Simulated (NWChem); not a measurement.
**GeH3Cl (chlorogermane) at 3 levels**

We compute a comparison of 3 runs (M06-L/def2-TZVP, PBE/def2-TZVP, SVWN5/def2-TZVP) of GeH3Cl (chlorogermane). 

The calculation is run with NWChem 7.3.0.

**What is known from experiment.**

The values here refer to the free GeH₃Cl molecule, a symmetric top of C₃ᵥ symmetry, and all are compiled values from reference works. The Ge–Cl bond length is 2.150 Å, from infrared and microwave spectroscopy of the gas [3]. The total electric dipole moment in the gas phase is 2.13 ± 0.02 D [2].

Vibrational spectroscopy of the gas gives all six fundamentals, three of species a₁ and three doubly degenerate ones of species e. The Ge–H stretches lie at 2121 cm⁻¹ (ν₁, a₁) and 2129.1 cm⁻¹ (ν₄, e) [1]. The GeH₃ deformations follow at 848 cm⁻¹ (ν₂, a₁) and 874.7 cm⁻¹ (ν₅, e), and the GeH₃ rock at 603.9 cm⁻¹ (ν₆, e) [1]. The lowest fundamental, mainly the Ge–Cl stretch, is at 423 cm⁻¹ (ν₃, a₁) [1]. The two Ge–H stretches are thus only about 8 cm⁻¹ apart, with the degenerate one higher, while the two deformations differ by about 27 cm⁻¹ in the same order.

These are observed fundamentals, and anharmonicity places the two Ge–H stretches some tens of cm⁻¹ below the corresponding harmonic frequencies, with much smaller effects expected for the Ge–Cl stretch. The compiled values suit a general check of a calculation better than a fine test.

Sources

[1] a printed reference work, on vibrational frequencies of small polyatomic molecules
[2] a printed reference work, on gas-phase electric dipole moments of inorganic molecules
[3] a printed reference work, on gas-phase molecular structures, bond lengths and angles

This is context; the session makes no direct comparison.

**1. Starting point**

GeH3Cl: 5 atoms, total charge 0, spin state singlet. As SMILES, `[Cl][GeH3]`. The coordinates come from a PBE0-D4/def2-TZVP relaxation.

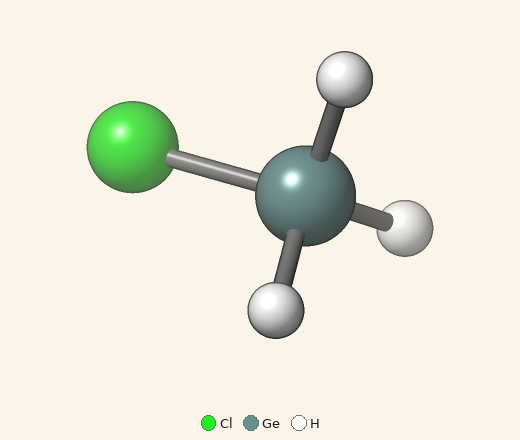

Viewed from a chosen angle; chlorine green, germanium teal, hydrogen white.

**2. Energy and forces at M06-L/def2-TZVP (run 1)**

clgeh3.nw reads:

```
start clgeh3
title "ClGeH3"
memory stack 880 mb heap 220 mb global 1100 mb

geometry units angstrom noautosym nocenter noautoz
  Cl    -1.875800    -0.025100     0.641300
  Ge     0.161800    -0.013900    -0.060600
  H      0.160400     0.656200    -1.438100
  H      0.619000    -1.473700    -0.140600
  H      0.984500     0.782900     0.956700
end

basis spherical bse
  Cl library def2-TZVP
  Ge library def2-TZVP
  H library def2-TZVP
end

dft
  xc m06-l
  grid fine
  convergence energy 1e-08
  iterations 100
  mulliken
  print medium
end

task dft gradient
```

The run is started by

```bash
$ nwchem clgeh3.nw > clgeh3.out
```

Standard output:

```text
[...]
          Wavefunction type:  closed shell.
          No. of atoms     :     5
          No. of electrons :    52
[...]
          Charge           :     0
          Spin multiplicity:     1
[...]
          AO basis - number of functions:   103
[...]
              XC Information
              --------------
                        M06-L Method XC Functional
                         M06-L Exchange Functional  1.000
                       M06-L Correlation Potential  1.000
[...]
 d= 0,ls=0.0,diis     1  -2538.9648655906 -2.72D+03  6.51D-03  5.90D-01     4.5
[...]
 d= 0,ls=0.0,diis    10  -2538.9943923344 -5.14D-09  1.11D-06  9.99D-09    33.4
         Total DFT energy =    -2538.994392334413
      One electron energy =    -3884.186187114008
           Coulomb energy =     1277.260754194222
    Exchange-Corr. energy =     -108.462794112242
 Nuclear repulsion energy =      176.393834697617
[...]
  wavefunction    = closed shell
                         DFT ENERGY GRADIENTS
    atom               coordinates                        gradient
                 x          y          z           x          y          z
   1 Cl     -3.544748  -0.047432   1.211881    0.000949   0.000006  -0.000320
   2 Ge      0.305758  -0.026267  -0.114517   -0.000423  -0.000017   0.000132
   3 H       0.303112   1.240038  -2.717615    0.000066  -0.000374   0.000755
   4 H       1.169740  -2.784889  -0.265695   -0.000193   0.000836   0.000029
   5 H       1.860435   1.479466   1.807901   -0.000400  -0.000451  -0.000595
[...]
```

Wall time 47 s (1 thread of Intel Xeon Platinum 8375C at 2.90GHz (Ice Lake), shared host); peak memory 0.13 GiB.

**3. Energy and gradient at PBE/def2-TZVP (run 2)**

test.nw reads:

```
echo
start test
memory stack 880 mb heap 220 mb global 1100 mb
geometry noautosym nocenter noautoz
Cl    -1.875800    -0.025100     0.641300
Ge     0.161800    -0.013900    -0.060600
H      0.160400     0.656200    -1.438100
H      0.619000    -1.473700    -0.140600
H      0.984500     0.782900     0.956700
end
basis "ao basis" spherical bse
* library def2-TZVP
end
dft
xc xpbe96 cpbe96
grid fine
convergence energy 1e-08
iterations 100
mulliken
end
task dft gradient
```

The run is started by

```bash
$ nwchem test.nw > test.out
```

Standard output:

```text
[...]
          Wavefunction type:  closed shell.
          No. of atoms     :     5
          No. of electrons :    52
[...]
          Charge           :     0
          Spin multiplicity:     1
[...]
          AO basis - number of functions:   103
[...]
              XC Information
              --------------
          PerdewBurkeErnzerhof Exchange Functional  1.000
            Perdew 1991 LDA Correlation Functional  1.000 local
           PerdewBurkeErnz. Correlation Functional  1.000 non-local
[...]
 d= 0,ls=0.0,diis     1  -2538.4871030657 -2.71D+03  7.87D-03  1.24D+00     4.2
[...]
 d= 0,ls=0.0,diis    10  -2538.5365440688 -1.82D-09  3.18D-07  3.39D-09    29.7
         Total DFT energy =    -2538.536544068764
      One electron energy =    -3883.172007326646
           Coulomb energy =     1276.119942954159
    Exchange-Corr. energy =     -107.878314393894
 Nuclear repulsion energy =      176.393834697617
[...]
  wavefunction    = closed shell
                         DFT ENERGY GRADIENTS
    atom               coordinates                        gradient
                 x          y          z           x          y          z
   1 Cl     -3.544748  -0.047432   1.211881    0.005754   0.000032  -0.001979
   2 Ge      0.305758  -0.026267  -0.114517   -0.002189  -0.000028   0.000738
   3 H       0.303112   1.240038  -2.717615   -0.000172  -0.001592   0.003336
   4 H       1.169740  -2.784889  -0.265695   -0.001264   0.003478   0.000255
   5 H       1.860435   1.479466   1.807901   -0.002128  -0.001891  -0.002350
[...]
```

Wall time 42 s (1 thread of Intel Xeon Platinum 8375C at 2.90GHz (Ice Lake), shared host); peak memory 0.13 GiB.

**4. Energy and forces at SVWN5/def2-TZVP (run 3)**

clgeh3.nw reads:

```
START clgeh3
TITLE "ClGeH3 SVWN5"
memory total 2200 mb

GEOMETRY noautosym nocenter noautoz
   Cl    -1.875800    -0.025100     0.641300
   Ge     0.161800    -0.013900    -0.060600
   H      0.160400     0.656200    -1.438100
   H      0.619000    -1.473700    -0.140600
   H      0.984500     0.782900     0.956700
END

BASIS spherical bse
   * library def2-TZVP
END

DFT
   xc slater vwn_5
   grid fine
   convergence energy 1e-08
   iterations 100
   mulliken
END

TASK dft gradient
```

The run is started by

```bash
$ nwchem clgeh3.nw > clgeh3.out
```

Standard output:

```text
[...]
          Wavefunction type:  closed shell.
          No. of atoms     :     5
          No. of electrons :    52
[...]
          Charge           :     0
          Spin multiplicity:     1
[...]
          AO basis - number of functions:   103
[...]
              XC Information
              --------------
                        Slater Exchange Functional  1.000 local
                      VWN V Correlation Functional  1.000 local
[...]
 d= 0,ls=0.0,diis     1  -2534.3243135274 -2.71D+03  8.81D-03  2.06D+00     3.7
[...]
 d= 0,ls=0.0,diis    10  -2534.3866646079 -2.80D-09  3.85D-07  4.51D-09    24.7
         Total DFT energy =    -2534.386664607856
      One electron energy =    -3882.849602362456
           Coulomb energy =     1275.728846275588
    Exchange-Corr. energy =     -103.659743218605
 Nuclear repulsion energy =      176.393834697617
[...]
  wavefunction    = closed shell
                         DFT ENERGY GRADIENTS
    atom               coordinates                        gradient
                 x          y          z           x          y          z
   1 Cl     -3.544748  -0.047432   1.211881   -0.003557  -0.000019   0.001228
   2 Ge      0.305758  -0.026267  -0.114517    0.003754   0.000005  -0.001309
   3 H       0.303112   1.240038  -2.717615    0.000286  -0.000547   0.001035
   4 H       1.169740  -2.784889  -0.265695   -0.000093   0.001210  -0.000028
   5 H       1.860435   1.479466   1.807901   -0.000389  -0.000650  -0.000927
[...]
```

Wall time 37 s (1 thread of Intel Xeon Platinum 8375C at 2.90GHz (Ice Lake), shared host); peak memory 0.13 GiB.

**5. The series**

```csv
run,level,energy (Eh),dipole moment (D),HOMO energy (eV),LUMO energy (eV),wall time
1,M06-L/def2-TZVP,-2538.994392,2.02,-7.70,-0.53,47 s
2,PBE/def2-TZVP,-2538.536544,1.85,-7.39,-1.20,42 s
3,SVWN5/def2-TZVP,-2534.386665,1.92,-7.48,-1.47,37 s
```

**6. What came out**

| quantity | value |
| --- | --- |
| run 3: total energy | -2534.38666 Eh |
| run 3: dipole moment | 1.92 D |
| run 3: HOMO energy | -7.48 eV |
| run 3: LUMO energy | -1.47 eV |
| run 3: HOMO–LUMO gap | 6.01 eV |
| run 3: largest force on an atom | 0.204 eV/Å |

What this shows: The dipole moment (its size) runs from 1.85 D (PBE/def2-TZVP) to 2.02 D (M06-L/def2-TZVP). The HOMO–LUMO gap runs from 6.01 eV (SVWN5/def2-TZVP) to 7.17 eV (M06-L/def2-TZVP). Totals of different functionals can't be ranked against each other. All runs together took 2.1 min, the longest 47 s.
